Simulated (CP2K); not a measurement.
# OF2 (oxygen difluoride) at Pade/SZV-MOLOPT-SR-GTH (core potential)

Aim: the vertical singlet–triplet gap of OF2 (oxygen difluoride) at Pade/SZV-MOLOPT-SR-GTH (core potential), from 2 runs. 

The calculation is run with CP2K 2026.2.

1 further run of the same task is left out (set aside as unsound or not needed).

**Experimental background.**

Oxygen difluoride, F₂O: measured properties of the free molecule

Oxygen difluoride is a bent molecule of C₂ᵥ symmetry, in which two equal single bonds join the fluorine atoms to a central oxygen that keeps two lone pairs. All values here are for the gas and come from reference works.

Microwave spectroscopy gives an equilibrium O–F distance of 1.4053 Å and an equilibrium F–O–F angle of 103.07° [6]. Another compilation lists 1.42 Å [5], an older value that is too long by about 0.015 Å. The angle hardly changes between compilations: 103.1° for the effective r₀ structure [4] and 103.2° [5].

Because the two fluorine atoms lie close to the axis of least inertia, the molecule is a near-prolate asymmetric top. Its rotational constants in the ground vibrational level are A₀ = 1.961 cm⁻¹, B₀ = 0.363 cm⁻¹ and C₀ = 0.306 cm⁻¹ [4].

Although the bonds are polar, the total dipole moment is small, listed as 0.297 D [7] and 0.30 D [8]. A further entry of 0.2 D [5] is old and coarse, and is too low.

The bonds are weak, and the molecule lies slightly above its elements in enthalpy. The formation enthalpy of the ideal gas at 0 K is 6.40 ± 0.38 kcal/mol [3]. The standard enthalpy of formation is given as 24.7 kJ/mol [1], or about 5.9 kcal/mol; an older compiled value at 298.15 K is 5.5 kcal/mol [2], which is somewhat low. The step from 6.40 to 5.9 kcal/mol is about what the heat contents of the molecule and its elements require between 0 K and room temperature. Zero-point energy matters here: it raises the 0 K formation enthalpy by roughly 0.7 kcal/mol over the static reaction energy, which is more than the quoted uncertainty.

Sources

[1] a printed reference work, on thermochemical data of elements and inorganic compounds
[2] a printed reference work, on heats and free energies of formation, inorganic compounds
[3] a printed reference work, on enthalpies of formation of small gas molecules
[4] a printed reference work, on rotational constants and geometry of small molecules
[5] a printed reference work, on dipole moments and bond data of small molecules
[6] a printed reference work, on gas-phase molecular structures of inorganic molecules
[7] a printed reference work, on dielectric and surface properties of inorganic substances
[8] a printed reference work, on bond lengths and dipole moments of small molecules

This is context; the session makes no direct comparison.

## Step 1: The system as given

The species is OF2 (3 atoms), meant as a singlet with charge 0. SMILES: `FOF`. The coordinates come from a PBE0-D4/def2-TZVP relaxation.

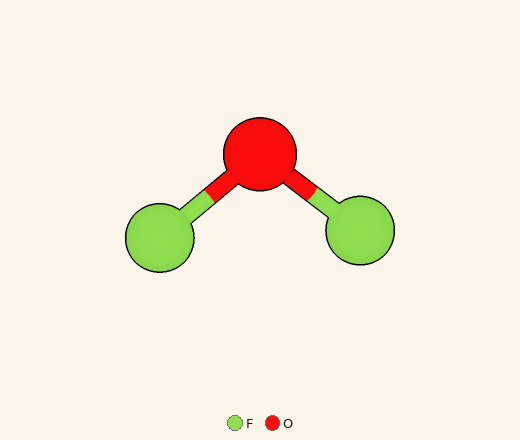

Viewed from a chosen angle; fluorine green, oxygen red.

## Step 2: A single-point energy at Pade/SZV-MOLOPT-SR-GTH (core potential)

molecule.xyz reads:

```xyz
3

F      0.953290    -0.339960     0.488270
O      0.000520     0.563910     0.062040
F     -0.953810    -0.223960    -0.550310
```

qs.inp reads:

```
&force_eval
  method QS
  &dft
    basis_set_file_name BASIS_MOLOPT
    potential_file_name GTH_POTENTIALS
    charge 0
    multiplicity 1
    ! Quickstep
    &qs
      method GPW
      eps_default 1.0E-10
    &end qs
    &mgrid
      cutoff 400
      rel_cutoff 50
      ngrids 4
    &end mgrid
    &poisson
      periodic NONE
      poisson_solver MULTIPOLE
    &end poisson
    ! self-consistent field
    &scf
      scf_guess ATOMIC
      eps_scf 1.0E-06
      max_scf 30
      &ot ON
        minimizer DIIS
        preconditioner FULL_SINGLE_INVERSE
      &end ot
      &outer_scf
        eps_scf 1.0E-06
        max_scf 5
      &end outer_scf
    &end scf
    ! functional
    &xc
      &xc_functional PADE
      &end xc_functional
    &end xc
    &print
      &moments
        periodic F
        reference COM
        max_moment 1
      &end moments
      &mo_cubes
        nlumo 1
        nhomo -1
        write_cube F
      &end mo_cubes
      &hirshfeld OFF
      &end hirshfeld
    &end print
  &end dft
  &subsys
    ! vacuum box
    &cell
      abc [angstrom] 8.9 7.9 8
      periodic NONE
    &end cell
    &topology
      coord_file_name molecule.xyz
      coord_file_format XYZ
      &center_coordinates
      &end center_coordinates
    &end topology
    &kind F
      basis_set SZV-MOLOPT-SR-GTH-q7
      potential GTH-PADE-q7
    &end kind
    &kind O
      basis_set SZV-MOLOPT-SR-GTH-q6
      potential GTH-PADE-q6
    &end kind
  &end subsys
&end force_eval

&global
  project qs
  run_type ENERGY
  print_level MEDIUM
&end global
```

Launch:

```bash
$ OMP_NUM_THREADS=1 cp2k.psmp qs.inp > qs.out
```

Output, shortened:

```text
CP2K| version string:                                       CP2K version 2026.2
[...]
 GLOBAL| Method name                                                        CP2K
[...]
 GLOBAL| Run type                                                         ENERGY
[...]
 DFT| Spin restricted Kohn-Sham (RKS) calculation                            RKS
 DFT| Multiplicity                                                             1
[...]
 DFT| Charge                                                                   0
[...]
 FUNCTIONAL| PADE:
 QS| Method:                                                                 GPW
[...]
 QS| Density cutoff [a.u.]:                                                200.0
[...]
 QS| Relative density cutoff [a.u.]:                                        25.0
[...]
                             - Atoms:                                          3
[...]
                             - Spherical basis functions:                     12
[...]
 Number of electrons:                                                         20
[...]
     1 OT DIIS     0.80E-01    0.2     0.35438101       -63.5203715330 -6.35E+01
[...]
    27 OT DIIS     0.80E-01    0.2     0.00000078       -64.0540536044 -8.63E-12
  *** SCF run converged in    27 steps ***
[...]
  Overlap energy of the core charge distribution:               0.00000000000009
  Self energy of the core charge distribution:               -167.52073508632694
  Core Hamiltonian energy:                                     46.67093412919851
  Hartree energy:                                              69.05255414870112
  Exchange-correlation energy:                                -12.25680679592639
  Total energy:                                               -64.05405360435361
[...]
                     Mulliken Population Analysis
 #  Atom  Element  Kind  Atomic population                           Net charge
       1     F        1          7.055177                             -0.055177
       2     O        2          5.889626                              0.110374
       3     F        1          7.055197                             -0.055197
 # Total charge                             20.000000                 -0.000000
[...]
  Dipole moment [Debye]
    X=  0.1223624E-03 Y=  0.2306729E-01 Z=  0.2617286E-02  Total=      0.0232156
[...]
 HOMO - LUMO gap [eV] :    3.292831
 ENERGY| Total FORCE_EVAL ( QS ) energy [hartree]            -64.054053604353612
[...]
```

Run time: 6 s. Hardware: 1 thread of Arm Neoverse V1, shared host; peak memory 0.47 GiB.

## Step 3: The triplet at the same level

mol.inp reads:

```
&global
  project_name mol
  run_type ENERGY
  print_level MEDIUM
&end global

&force_eval
  method QS
  &dft
    basis_set_file_name BASIS_MOLOPT
    potential_file_name GTH_POTENTIALS
    multiplicity 3
    unrestricted_kohn_sham T
    &qs
      method GPW
      eps_default 1.0E-10
    &end qs
    &mgrid
      cutoff 400
      rel_cutoff 50
      ngrids 4
    &end mgrid
    &poisson
      periodic NONE
      poisson_solver MULTIPOLE
    &end poisson
    &scf
      scf_guess ATOMIC
      eps_scf 1.0E-06
      max_scf 30
      &ot
        minimizer DIIS
        preconditioner FULL_ALL
      &end ot
      &outer_scf
        eps_scf 1.0E-06
        max_scf 8
      &end outer_scf
    &end scf
    &xc
      &xc_functional PADE
      &end xc_functional
    &end xc
    &print
      &moments
        periodic F
        reference COM
        max_moment 1
      &end moments
      &mo_cubes
        nlumo 1
        nhomo -1
        write_cube F
      &end mo_cubes
      &hirshfeld OFF
      &end hirshfeld
    &end print
  &end dft
  &subsys
    &cell
      abc 8.9 7.9 8
      periodic NONE
    &end cell
    &coord
      F      5.403550     3.498065     4.519290
      O      4.450780     4.401935     4.093060
      F      3.496450     3.614065     3.480710
    &end coord
    &kind F
      basis_set SZV-MOLOPT-SR-GTH-q7
      potential GTH-PADE-q7
    &end kind
    &kind O
      basis_set SZV-MOLOPT-SR-GTH-q6
      potential GTH-PADE-q6
    &end kind
  &end subsys
&end force_eval
```

Launch:

```bash
$ OMP_NUM_THREADS=1 cp2k.psmp -i mol.inp > mol.out 2>&1
```

Output, shortened:

```text
CP2K| version string:                                       CP2K version 2026.2
[...]
 GLOBAL| Method name                                                        CP2K
[...]
 GLOBAL| Run type                                                         ENERGY
[...]
 DFT| Spin unrestricted (spin-polarized) Kohn-Sham calculation               UKS
 DFT| Multiplicity                                                             3
[...]
 DFT| Charge                                                                   0
[...]
 FUNCTIONAL| PADE:
 QS| Method:                                                                 GPW
[...]
 QS| Density cutoff [a.u.]:                                                200.0
[...]
 QS| Relative density cutoff [a.u.]:                                        25.0
[...]
                             - Atoms:                                          3
[...]
                             - Spherical basis functions:                     12
[...]
 Number of electrons:                                                         11
[...]
     1 OT DIIS     0.15E+00    0.3     0.09892847       -63.4927051422 -6.35E+01
[...]
    25 OT DIIS     0.15E+00    0.4     0.00000059       -63.9468505532 -1.42E-10
  *** SCF run converged in    25 steps ***
[...]
  Overlap energy of the core charge distribution:               0.00000000000009
  Self energy of the core charge distribution:               -167.52073508632694
  Core Hamiltonian energy:                                     47.27172813647163
  Hartree energy:                                              68.61358879506200
  Exchange-correlation energy:                                -12.31143239843866
  Total energy:                                               -63.94685055323188
[...]
                     Mulliken Population Analysis
 #  Atom  Element  Kind  Atomic population (alpha,beta) Net charge  Spin moment
       1     F        1         3.772568     3.298536    -0.071105     0.474032
       2     O        2         3.454544     2.403206     0.142250     1.051339
       3     F        1         3.772887     3.298258    -0.071145     0.474630
 # Total charge and spin       11.000000     9.000000     0.000000     2.000000
[...]
  Dipole moment [Debye]
    X=  0.5606175E-03 Y=  0.3033043E+00 Z=  0.3352500E-01  Total=      0.3051520
[...]
 HOMO - LUMO gap [eV] :    2.497676
 ENERGY| Total FORCE_EVAL ( QS ) energy [hartree]            -63.946850553231876
[...]
```

Run time: 11 s. Hardware: 1 thread of Arm Neoverse V1, shared host; peak memory 0.5 GiB.

## Step 4: Outcome

At Pade/SZV-MOLOPT-SR-GTH (core potential):

| quantity | value |
| --- | --- |
| singlet: total energy | -64.05405 Eh |
| singlet: dipole moment | 0.02 D |
| singlet: HOMO energy | -8.49 eV |
| singlet: LUMO energy | -5.20 eV |
| singlet: HOMO–LUMO gap | 3.29 eV |
| triplet: total energy | -63.94685 Eh |
| triplet: dipole moment | 0.31 D |
| triplet: HOMO energy (highest over α and β) | -5.01 eV |
| triplet: ⟨S²⟩ | 2.001 |
| vertical energy of the triplet above the singlet | 2.917 eV |

At this shape the triplet lies 2.92 eV (67 kcal/mol) above the singlet. In a minimal basis such a difference can be off by several eV, whatever the method.
